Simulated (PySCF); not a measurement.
# ClNO (nitrosyl chloride): CCSDT/STO-6G

Aim: the vertical singlet–triplet gap of ClNO (nitrosyl chloride) at CCSDT/STO-6G, from 2 runs. 

The results are computed with PySCF 2.14.0.

**What is known from experiment.**

Nitrosyl chloride is a bent triatomic molecule in which nitrogen is the central atom, bonded to oxygen and to chlorine. The properties below refer to the gas and are compiled values from reference works.

The Cl–N–O angle is 113.3° in the r0 structure, which is an effective geometry for the ground vibrational level [6]. The rotational constants of that level are A0 = 2.849 cm⁻¹, B0 = 0.191 cm⁻¹ and C0 = 0.179 cm⁻¹ [6]. Since B0 and C0 differ by only 0.012 cm⁻¹ while A0 is some fifteen times larger, the molecule is a near-prolate asymmetric top. Its total dipole moment is 1.9 D [5], and its first ionisation energy is 10.87 ± 0.01 eV [4].

The enthalpy of formation of the gas from the elements is 51.71 kJ/mol at 298.15 K [1]; a second work lists the standard value as 51.7 kJ/mol [3]. For the ideal gas at 0 K it is 12.83 ± 0.2 kcal/mol [2], or about 54 kJ/mol. The difference of about 2 kJ/mol between the two temperatures is in line with the heat contents involved, as the elements together take up slightly more heat on warming than the compound does. Zero-point motion makes the 0 K enthalpy higher, by roughly 0.7 kcal/mol, than the static energy difference between the molecule and its elements.

Sources

[1] a printed reference work, on standard thermodynamic data of inorganic substances
[2] a printed reference work, on enthalpies of formation of small gas molecules
[3] a printed reference work, on standard thermodynamic properties of inorganic substances
[4] a printed reference work, on gas-phase ionization energies and ion thermochemistry of chlorine compounds
[5] a printed reference work, on dielectric and surface properties of inorganic substances
[6] a printed reference work, on rotational constants and geometry of small molecules

The runs below aren't set against these values.

### 1 The molecule

ClNO has 3 atoms, charge 0, and is taken as a singlet. As SMILES, `O=NCl`. The coordinates come from a PBE0-D4/def2-TZVP relaxation.

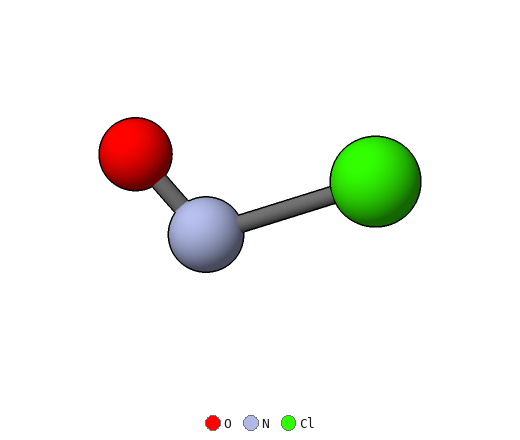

The structure, seen from a chosen angle (oxygen red, nitrogen light blue, chlorine green).

### 2 The energy at CCSDT/STO-6G

File input.xyz:

```xyz
3
ClNO
O      1.000080    -0.338330     0.513880
N      0.052050    -0.599550    -0.035840
Cl    -1.052130     0.937900    -0.478040
```

File run.py:

```python
from pyscf import gto, cc

system = gto.M(
    atom='input.xyz',
    max_memory=1860,
    verbose=3,
    spin=0,
    basis='sto-6g',
)

calc0 = system.RHF()
calc0.conv_tol = 1e-10
calc0.kernel()
if not calc0.converged:
    calc0 = calc0.newton().run(calc0.mo_coeff, calc0.mo_occ)

mycc = cc.CCSDT(calc0, frozen=7)
mycc.kernel()
energy = mycc.e_tot
print(f'total energy: {energy:.8f} hartree')
```

The run is started by

```
OMP_NUM_THREADS=1 python run.py
```

The log of the run:

```text
converged SCF energy = -586.697505126614
_make_eris_incore_RCCSDT

WARN: A large `blksize` is being used, which may cause large memory consumption
      for storing contraction intermediates. If memory is sufficient, consider using
      `pyscf.cc.rccsdt_highm.RCCSDT` instead.

RCCSDT converged
E(RCCSDT) = -586.8727183564714   E_corr = -0.1752132298578614
E_corr(same-spin) = -0.0299267090449506
E_corr(oppo-spin) = -0.145286520812911
total energy: -586.87271836 hartree
```

Wall time 2 s (1 thread of Arm Neoverse V1, shared host); peak memory 0.12 GiB.

### 3 The triplet at the same level

File job.py:

```python
from pyscf import gto, cc

mol = gto.M(
    atom=[
    ('O', (1.000080, -0.338330, 0.513880)),
    ('N', (0.052050, -0.599550, -0.035840)),
    ('Cl', (-1.052130, 0.937900, -0.478040)),
],
    verbose=3,
    spin=2,
    basis='sto-6g',
    max_memory=1860,
    charge=0,
)

mf = mol.UHF()
mf.conv_tol = 1e-10
mf.kernel()
if not mf.converged:
    mf = mf.newton().run(mf.mo_coeff, mf.mo_occ)

mycc = cc.CCSDT(mf, frozen=7)
mycc.kernel()
e_final = mycc.e_tot
print('E = %.10f Eh' % e_final)
```

The run is started by

```
OMP_NUM_THREADS=1 python job.py
```

The log of the run:

```text
WARN: HOMO 0.0104482331858498 >= LUMO -0.295128701844287

converged SCF energy = -586.673150459367  <S^2> = 2.1138035  2S+1 = 3.0749332
_make_eris_incore_UCCSDT

WARN: A large `blksize_v_aaa` is being used, which may cause large memory consumption
      for storing contraction intermediates. If memory is sufficient, consider using
      `pyscf.cc.uccsdt_highm.UCCSDT` instead.

WARN: A large `blksize_v_aab` is being used, which may cause large memory consumption
      for storing contraction intermediates. If memory is sufficient, consider using
      `pyscf.cc.uccsdt_highm.UCCSDT` instead.

UCCSDT converged
E(UCCSDT) = -586.7949222095234   E_corr = -0.1217717501561862
E_corr(same-spin) = -0.0326570824149199
E_corr(oppo-spin) = -0.0891146677412663
E = -586.7949222095 Eh
```

It took 2.5 s on 1 thread of Arm Neoverse V1, shared host; peak memory 0.12 GiB.

### 4 Summary of results

Level: CCSDT/STO-6G, 7 core orbitals frozen.

```
                                                           quantity          value
                                              singlet: total energy  -586.87272 Eh
                      singlet: dipole moment (Hartree–Fock density)         2.29 D
                       singlet: HOMO energy (Hartree–Fock orbitals)       -9.63 eV
                       singlet: LUMO energy (Hartree–Fock orbitals)        3.79 eV
                     singlet: HOMO–LUMO gap (Hartree–Fock orbitals)       13.42 eV
               singlet: correlation energy (7 core orbitals frozen)     -175.2 mEh
                                             singlet: T1 diagnostic          0.020
                                              triplet: total energy  -586.79492 Eh
                      triplet: dipole moment (Hartree–Fock density)         0.74 D
triplet: HOMO energy (Hartree–Fock orbitals) (highest over α and β)       -9.57 eV
 triplet: LUMO energy (Hartree–Fock orbitals) (lowest over α and β)        2.04 eV
               triplet: correlation energy (7 core orbitals frozen)     -121.8 mEh
                                                      triplet: ⟨S²⟩          2.114
                                             triplet: T1 diagnostic          0.034
                   vertical energy of the triplet above the singlet       2.117 eV
```

At this shape the triplet lies 2.12 eV (204 kJ/mol) above the singlet. ⟨S²⟩ (triplet) is 2.11 where a pure triplet has 2.00: the reference is spin-contaminated.
